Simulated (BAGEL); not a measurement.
# As2 (SMILES [As]#[As]): FCI/STO-3G (density fitting with cc-pvqz-jkfit)

Aim: the energy change on altering one bond length of As2 at FCI/STO-3G (density fitting with cc-pvqz-jkfit), from 2 runs. 

Program for the calculation: BAGEL 1.2.2.

4 further runs of the same task are left out: 4 set aside as unsound or not needed.

**What is known from experiment.**

The values describe the free arsenic dimer and come from reference works. For the ground state, X ¹Σg⁺, the compiled equilibrium bond length is 2.103 Å [1] and the compiled harmonic frequency ωe is 429.6 cm⁻¹ [1]. Both refer to the minimum of the potential curve, so a computed bond length and harmonic frequency can be set directly beside them.

The dissociation energy is given as 3.96 eV [1], 91 kcal/mol [3] and 91.6 kcal/mol [4], the last being an old compiled value. The three agree to within 1 kcal/mol, but reference works often draw on the same measurements, so this need not be independent confirmation. The energy is that of breaking the whole triple bond, and the separated atoms have to be computed in their spin-polarised quartet ground state.

The first ionisation potential is compiled as 9.69 eV [2]. It is a difference in total energy between cation and molecule, not an orbital energy.

The enthalpy of formation of the gas from the elements is listed as 53.30 kcal/mol at 0 K [5] and 53.1 kcal/mol at 298.15 K [5]. These are old values and later evaluations are lower, so neither is a sound benchmark. The comparison would also test the description of solid arsenic, the reference state, as much as that of the molecule.

Sources

[1] a printed reference work, on molecular orbitals and spectroscopic parameters of dimers
[2] a printed reference work, on ionic radii, ionisation potentials and electron affinities
[3] a printed reference work, on polar covalent bond energies of small molecules
[4] a printed reference work, on covalent bond energies and electronegativity of elements
[5] a printed reference work, on standard thermochemical data for arsenic and barium compounds

This is context; the session makes no direct comparison.

### Step 1. Starting point

As2: 2 atoms, total charge 0, spin state singlet. As SMILES, `[As]#[As]`. The shape is that of a PBE0-D4/def2-TZVP optimisation.

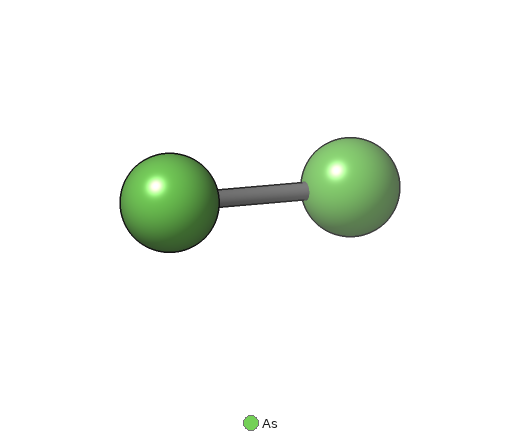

The structure, seen from a chosen angle (arsenic green).

### Step 2. The energy at FCI/STO-3G (density fitting with cc-pvqz-jkfit)

The input, input.json:

```json
{ "bagel": [

{
  "title": "molecule",
  "basis": "sto-3g",
  "df_basis": "cc-pvqz-jkfit",
  "angstrom": true,
  "geometry": [
    { "atom": "As", "xyz": [    0.000000,    0.000000,    0.002480 ] },
    { "atom": "As", "xyz": [    0.000000,    0.000000,    2.091490 ] }
  ]
},
{ "title": "hf" },
{ "title": "fci", "nstate": 1, "ncore": 18 }

]}
```

Command:

```
$ BAGEL_NUM_THREADS=1 BAGEL input.json > input.out
```

Log:

```text
* using 1 threads per process

  ===============================================================
  ===============================================================

  *** Geometry ***

  { "atom" : "As", "xyz" : [      0.000000,      0.000000,      0.004687 ] },
  { "atom" : "As", "xyz" : [      0.000000,      0.000000,      3.952343 ] },

  Number of auxiliary basis functions:      436

  Since a DF basis is specified, we compute 2- and 3-index integrals:
    o Being stored without compression. Storage requirement is 0.005 GB

  Number of basis functions:       36
  Number of electrons      :       66

    * METHOD: MOLECULE                             0.12

  *** RHF ***

  === Nuclear Repulsion ===
   275.8598486458

      * DIIS with orbital gradients will be used.

  === RHF iteration (sto-3g) ===
      0      -4418.53872823          0.00125595           0.02
      1      -4418.53967917          0.00028258           0.02
      2      -4418.53973924          0.00002498           0.02
      3      -4418.53973965          0.00000028           0.02
      4      -4418.53973965          0.00000005           0.02
      5      -4418.53973965          0.00000000           0.02
    * SCF iteration converged.

    * Permanent dipole moment:
           (    0.000000,     0.000000,    -0.000000) a.u.

    * METHOD: HF                                   0.19

  ---------------------------
        FCI calculation
  ---------------------------

  Performs exactly the same way as Knowles & Handy 1984 CPL

  o alpha-beta strings
      length:          1632
  o size of the space
      determinant space:  665856
      spin-adapted space: 197676

  o single displacement lists (alpha)
      length:         48960
  o single displacement lists (beta)
      length:         48960

     guess   0:   closed 111111111111111...   open ..................

  === FCI iteration ===

      0  0     -4418.53973965     4.34e-04      2.00
      1  0     -4418.63839450     2.05e-04      2.00
      2  0     -4418.66143037     7.50e-05      2.00
      3  0     -4418.66461054     3.83e-05      2.01
      4  0     -4418.66524328     1.60e-05      1.99
      5  0     -4418.66535920     4.76e-06      1.99
      6  0     -4418.66536781     1.31e-06      2.00
      7  0     -4418.66536838     4.42e-07      2.00
      8  0     -4418.66536845     1.32e-07      2.02
      9  0     -4418.66536846     4.13e-08      2.02
     10  0     -4418.66536846     1.22e-08      2.02
     11  0     -4418.66536846     3.50e-09      2.00
     12  0     -4418.66536846     1.24e-09      2.01
     13  0     -4418.66536846     4.00e-10      2.02
     14  0     -4418.66536846     1.22e-10      2.36
     15  0 *   -4418.66536846     3.33e-11      1.86

     * ci vector, state   0, <S^2> = 0.0000
       222222222222222...    -0.9186221163
       2222222222222.22..     0.1969704361
       22222222222222..2.     0.1969704361
       .     0.1051434407
       .     0.1051434407
       2222222222222..22.    -0.0762969879
       .     0.0740045482
       .     0.0740045482
       22222222222.222.2.     0.0525155313
       22222222222.2222..     0.0525155313

    * METHOD: FCI                                 32.84

  ===============================================================
```

It took 33 s on 1 thread of Arm Neoverse V1, shared host; peak memory 1.9 GiB.

### Step 3. The distorted shape, same level

The input, job.json:

```json
{ "bagel" : [

{
  "title" : "molecule",
  "basis" : "sto-3g",
  "df_basis" : "cc-pvqz-jkfit",
  "angstrom" : true,
  "geometry" : [
    { "atom" : "As", "xyz" : [       0.000000,       0.000000,      -0.624210 ] },
    { "atom" : "As", "xyz" : [       0.000000,       0.000000,       2.091490 ] }
  ]
},

{ "title" : "hf" },

{ "title" : "fci", "nstate" : 1, "ncore" : 18 }

]}
```

Command:

```
$ BAGEL_NUM_THREADS=1 BAGEL job.json > job.out
```

Log:

```text
* using 1 threads per process

  ===============================================================
  ===============================================================

  *** Geometry ***

  { "atom" : "As", "xyz" : [      0.000000,      0.000000,     -1.179586 ] },
  { "atom" : "As", "xyz" : [      0.000000,      0.000000,      3.952343 ] },

  Number of auxiliary basis functions:      436

  Since a DF basis is specified, we compute 2- and 3-index integrals:
    o Being stored without compression. Storage requirement is 0.005 GB

  Number of basis functions:       36
  Number of electrons      :       66

    * METHOD: MOLECULE                             0.13

  *** RHF ***

  === Nuclear Repulsion ===
   212.2008993702

      * DIIS with orbital gradients will be used.

  === RHF iteration (sto-3g) ===
      0      -4418.33181575          0.00102183           0.03
      1      -4418.33264217          0.00020932           0.03
      2      -4418.33268062          0.00001226           0.03
      3      -4418.33268070          0.00000175           0.03
      4      -4418.33268070          0.00000002           0.03
      5      -4418.33268070          0.00000000           0.03
    * SCF iteration converged.

    * Permanent dipole moment:
           (   -0.000000,     0.000000,    -0.000000) a.u.

    * METHOD: HF                                   0.25

  ---------------------------
        FCI calculation
  ---------------------------

  Performs exactly the same way as Knowles & Handy 1984 CPL

  o alpha-beta strings
      length:          1632
  o size of the space
      determinant space:  665856
      spin-adapted space: 197676

  o single displacement lists (alpha)
      length:         48960
  o single displacement lists (beta)
      length:         48960

     guess   0:   closed 11111111111111....   open ..............11..

  === FCI iteration ===

      0  0     -4418.35014623     3.26e-04      2.71
      1  0     -4418.43088867     1.55e-04      2.74
      2  0     -4418.44313248     1.15e-04      2.70
      3  0     -4418.45065332     4.76e-05      2.67
      4  0     -4418.45241732     2.63e-05      2.63
      5  0     -4418.45361288     3.82e-05      2.68
      6  0     -4418.45605578     4.58e-05      2.69
      7  0     -4418.45766810     2.15e-05      2.71
      8  0     -4418.45788551     1.03e-05      2.61
      9  0     -4418.45793340     3.49e-06      2.67
     10  0     -4418.45794099     1.47e-06      2.71
     11  0     -4418.45794207     7.83e-07      2.70
     12  0     -4418.45794253     5.15e-07      2.70
     13  0     -4418.45794268     4.04e-07      2.67
     14  0     -4418.45794277     2.76e-07      2.77
     15  0     -4418.45794283     1.76e-07      2.72
     16  0     -4418.45794285     1.15e-07      2.62
     17  0     -4418.45794286     5.36e-08      2.73
     18  0     -4418.45794286     2.41e-08      2.82
     19  0     -4418.45794286     9.81e-09      2.99
    ** throwing out 1 trial vectors **
     20  0     -4418.45794286     4.76e-09      2.89
    ** throwing out 1 trial vectors **
     21  0     -4418.45794286     2.34e-09      2.93
    ** throwing out 1 trial vectors **
     22  0     -4418.45794286     1.26e-09      3.24
    ** throwing out 1 trial vectors **
     23  0     -4418.45794286     1.06e-09      3.20
    ** throwing out 1 trial vectors **
     24  0     -4418.48468016     3.43e-04      2.62
    ** throwing out 1 trial vectors **
     25  0     -4418.55905925     1.40e-04      2.70
    ** throwing out 1 trial vectors **
     26  0     -4418.57397893     8.65e-05      2.76
    ** throwing out 1 trial vectors **
     27  0     -4418.57797057     4.98e-05      2.65
    ** throwing out 1 trial vectors **
     28  0     -4418.57929422     2.93e-05      2.64
    ** throwing out 1 trial vectors **
     29  0     -4418.57983282     1.61e-05      2.74
    ** throwing out 1 trial vectors **
     30  0     -4418.57993888     7.22e-06      2.71
    ** throwing out 1 trial vectors **
     31  0     -4418.57996203     3.03e-06      2.61
    ** throwing out 1 trial vectors **
     32  0     -4418.57996589     1.51e-06      2.75
    ** throwing out 1 trial vectors **
     33  0     -4418.57996699     7.98e-07      2.76
    ** throwing out 1 trial vectors **
     34  0     -4418.57996729     4.07e-07      2.54
    ** throwing out 1 trial vectors **
     35  0     -4418.57996738     1.85e-07      3.52
    ** throwing out 1 trial vectors **
     36  0     -4418.57996740     9.26e-08      3.63
    ** throwing out 1 trial vectors **
     37  0     -4418.57996740     4.24e-08      3.21
    ** throwing out 1 trial vectors **
     38  0     -4418.57996740     1.99e-08      3.45
    ** throwing out 1 trial vectors **
     39  0     -4418.57996740     1.20e-08      3.49
    ** throwing out 1 trial vectors **
     40  0     -4418.57996740     5.50e-09      3.36
    ** throwing out 1 trial vectors **
     41  0     -4418.57996740     3.03e-09      3.39
    ** throwing out 1 trial vectors **
     42  0     -4418.57996740     1.49e-09      3.46
    ** throwing out 1 trial vectors **
     43  0     -4418.57996740     6.92e-10      3.45
    ** throwing out 1 trial vectors **
     44  0     -4418.57996740     3.08e-10      3.24
    ** throwing out 1 trial vectors **
     45  0     -4418.57996740     1.23e-10      3.47
    ** throwing out 1 trial vectors **
     46  0 *   -4418.57996740     5.69e-11      2.50

     * ci vector, state   0, <S^2> = -0.0000
       222222222222222...    -0.6743250327
       22222222222222..2.     0.3547146418
       2222222222222.22..     0.3547146418
       2222222222222..22.    -0.2259417068
       .     0.2094545821
       .     0.2094545821
       .     0.1330459397
       .     0.1330459397
       222222222222.22..2     0.1065739808
       222222222222.2..22    -0.0781091636
       222222222222..22.2    -0.0781091636
       .     0.0764086423
       .     0.0764086423
       222222222222...222     0.0713879737
       222222222222b2a.ab    -0.0694107106
       222222222222a2b.ba    -0.0694107106
       .a    -0.0694107106
       .b    -0.0694107106
       222222222222a2b.ab    -0.0667859153
       222222222222b2a.ba    -0.0667859153
       .a    -0.0667859153
       .b    -0.0667859153

    * METHOD: FCI                                136.83

  ===============================================================
```

Run time: 2.3 min. Hardware: 1 thread of Arm Neoverse V1, shared host; peak memory 2 GiB.

### Step 4. Summary of results

At FCI/STO-3G (density fitting with cc-pvqz-jkfit), 18 core orbitals frozen:

```
                                                           quantity           value
                                          first shape: total energy  -4418.66537 Eh
                                      distorted shape: total energy  -4418.57997 Eh
energy change with the As1–As2 bond stretched from 2.089 to 2.716 Å        2.324 eV
```

What this shows: With the As1–As2 bond stretched from 2.089 to 2.716 Å the energy rises by 2.32 eV (224 kJ/mol). The first shape isn't relaxed at this level, so the change isn't measured from a minimum. The minimal basis adds a large error of its own.
